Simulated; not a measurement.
**UHF/def2-TZVPPD run of HS (SMILES [SH])**

What is the energy change on altering one bond length of HS at UHF/def2-TZVPPD? 

Program for the calculation: unnamed code.

27 further runs of the same task are left out: 1 that didn't finish, 26 set aside as unsound or not needed.

**What is known from experiment.**

HS is a diatomic radical with a single S–H σ bond and an unpaired electron in a π orbital that is essentially a sulfur 3p lone-pair orbital. All values here are taken from reference works.

The ground-state bond length is 1.341 Å [9], in line with the usual equilibrium distance. The harmonic frequency of the same state is 2697.0 cm⁻¹ [9]; this is an older value, and later measurements run from about the same figure to some 15 cm⁻¹ above it. The bond dissociation energy D₀ is given as 3.53 eV [8], which is low against the usual value of about 3.6 eV. As a D₀, it is smaller than the well depth of a calculated potential curve by the zero-point energy, about 0.17 eV.

The bond is only weakly polar, with a dipole moment of 0.758 D [7].

Removing an electron from the π shell takes 10.4219 ± 0.0004 eV [4]. Adding one fills that shell and gives closed-shell HS⁻; the electron affinity is listed as 2.319 ± 0.01 eV [5] and as 2.314 eV [6], a difference that lies within the uncertainty of the first.

For the gas-phase enthalpy of formation, the values are 143.0 ± 0.8 kJ/mol at 298 K [3], 138.5 ± 8 kJ/mol at 298 K [2] and 145 ± 20 kJ/mol [1]. They span 6.5 kJ/mol and agree within their uncertainties, the first being much the most tightly bounded.

Sources

[1] a printed reference work, on thermochemical and electrochemical data tables
[2] a printed reference work, on heats of formation of free radicals
[3] a printed reference work, on enthalpies of formation of free radicals
[4] a printed reference work, on ionisation energies of gas-phase atoms and small molecules
[5] a printed reference work, on electron affinities from negative-ion charge transfer reactions
[6] a printed reference work, on electron affinities and ionization of atoms and molecules
[7] a printed reference work, on electric dipole moments of small molecules
[8] a printed reference work, on spectroscopic constants of diatomic molecules
[9] a printed reference work, on ab initio calculations of small molecule properties

The runs below aren't set against these values.

## 1. The molecule

The species is HS (2 atoms), meant as a doublet with charge 0. SMILES: `[SH]`. The shape is that of a PBE0-D4/def2-TZVP optimisation.

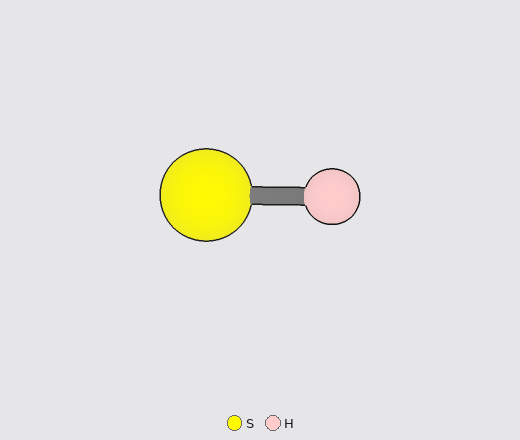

The structure, seen from a chosen angle (sulfur yellow, hydrogen pink).

## 2. A single-point energy at UHF/def2-TZVPPD

File in.yaml:

```yaml
crystal:
  periodic: [false, false, false]
  atoms:
    - {symbol: S, position_ang: [0.574560, -0.187810, 0.295460]}
    - {symbol: H, position_ang: [-0.574560, 0.187810, -0.295460]}
basis:
  gaussian:
    orbitals: def2-TZVPPD.json
magnetization:
  spin_polarized: true
  initial_magnetization: 1
hamiltonian:
  xc: hf
accuracy: high
output:
  orbitals: {seedname: orbitals}
```

The basis set def2-TZVPPD is read from a file made from the Basis Set Exchange's data (not shown).

Command:

```console
$ dft run in.yaml --threads 1 --pin off --max-ram 3480MiB --events-out events.jsonl --progress --plain --runs-dir runs
```

Standard output:

```text
Warning: RAYON_NUM_THREADS=1 ignored (pool sized by the plan → 1); use --threads N
Functional definition: HF
  name "HF"
  exchange = exact_x
  correlation = 0
851 factors; integrals over basis functions are off by at most 3.3e-9 eV
mean field evaluation 1: about -10832.4165 eV, gradient 6.8e0 eV
mean field evaluation 2: about -10832.4172 eV, gradient 6.8e0 eV
mean field evaluation 4: about -10832.8283 eV, gradient 9.7e-1 eV
mean field evaluation 8: about -10832.8392 eV, gradient 2.1e-3 eV
mean field evaluation 16: about -10832.7333 eV, gradient 2.3e0 eV
mean field -10832.83917361 eV, -398.0994968681 hartree, gradient 9.8e-9 eV, S^2 0.764204; 0 other end points of the search recorded, 0 dependent functions left out
reference -10832.83917361 eV, -398.0994968681 hartree; 9, 8 occupied and 59, 60 virtual orbitals, 851 factors
Total energy: -10832.83917361 eV, -398.0994968681 hartree
```

Run time: 0.68 s. Hardware: 1 thread of Arm Neoverse V1, shared host; peak memory 0.1 GiB.

## 3. The distorted shape

File input.yaml:

```yaml
crystal:
  periodic: [false, false, false]
  atoms:
    - symbol: S
      position_ang: [1.493893, -0.488318, 0.768215]
    - symbol: H
      position_ang: [-0.574560, 0.187810, -0.295460]
basis:
  gaussian: {orbitals: def2-TZVPPD.json}
magnetization: {spin_polarized: true, initial_magnetization: 1}
hamiltonian: {xc: hf}
accuracy: high
output: {orbitals: {seedname: orbitals}}
```

The basis set def2-TZVPPD is read from a file made from the Basis Set Exchange's data (not shown).

Command:

```console
$ dft run input.yaml --threads 1 --pin off --max-ram 3480MiB --events-out events.jsonl --progress --plain --runs-dir runs
```

Standard output:

```text
Warning: RAYON_NUM_THREADS=1 ignored (pool sized by the plan → 1); use --threads N
[... 4 set-up lines as earlier in the session ...]
811 factors; integrals over basis functions are off by at most 3.6e-9 eV
mean field evaluation 1: about -10827.6018 eV, gradient 8.1e0 eV
mean field evaluation 2: about -10827.6023 eV, gradient 8.1e0 eV
mean field evaluation 4: about -10828.6512 eV, gradient 2.5e0 eV
mean field evaluation 8: about -10828.5075 eV, gradient 2.0e-1 eV
mean field evaluation 16: about -10830.3117 eV, gradient 1.7e-8 eV
mean field evaluation 32: about -10830.3117 eV, gradient 1.1e-7 eV
mean field evaluation 64: about -10829.5534 eV, gradient 4.7e0 eV
mean field evaluation 96: about -10828.5069 eV, gradient 2.0e-1 eV
mean field evaluation 128: about -10828.5075 eV, gradient 2.0e-2 eV
mean field -10830.31168322 eV, -398.0066133095 hartree, gradient 1.0e-8 eV, S^2 1.630096; 7 other end points of the search recorded, 0 dependent functions left out
reference -10830.31168322 eV, -398.0066133095 hartree; 9, 8 occupied and 59, 60 virtual orbitals, 811 factors
Total energy: -10830.31168322 eV, -398.0066133095 hartree
```

Wall time 2.2 s (1 thread of Arm Neoverse V1, shared host); peak memory 0.1 GiB.

## 4. Summary of results

Level: UHF/def2-TZVPPD.

```
                                                         quantity          value
                                        first shape: total energy  -398.09950 Eh
                  first shape: HOMO energy (highest over α and β)      -10.35 eV
                   first shape: LUMO energy (lowest over α and β)       -0.09 eV
                                                first shape: ⟨S²⟩          0.764
                                    distorted shape: total energy  -398.00661 Eh
              distorted shape: HOMO energy (highest over α and β)      -10.32 eV
               distorted shape: LUMO energy (lowest over α and β)       -0.02 eV
                                            distorted shape: ⟨S²⟩          1.630
energy change with the S1–H2 bond stretched from 1.346 to 2.422 Å       2.527 eV
```

What this shows: With the S1–H2 bond stretched from 1.346 to 2.422 Å the energy rises by 2.53 eV (244 kJ/mol). The first shape isn't relaxed at this level, so the change isn't measured from a minimum. ⟨S²⟩ (distorted shape) is 1.63 where a pure doublet has 0.75: the reference is spin-contaminated.
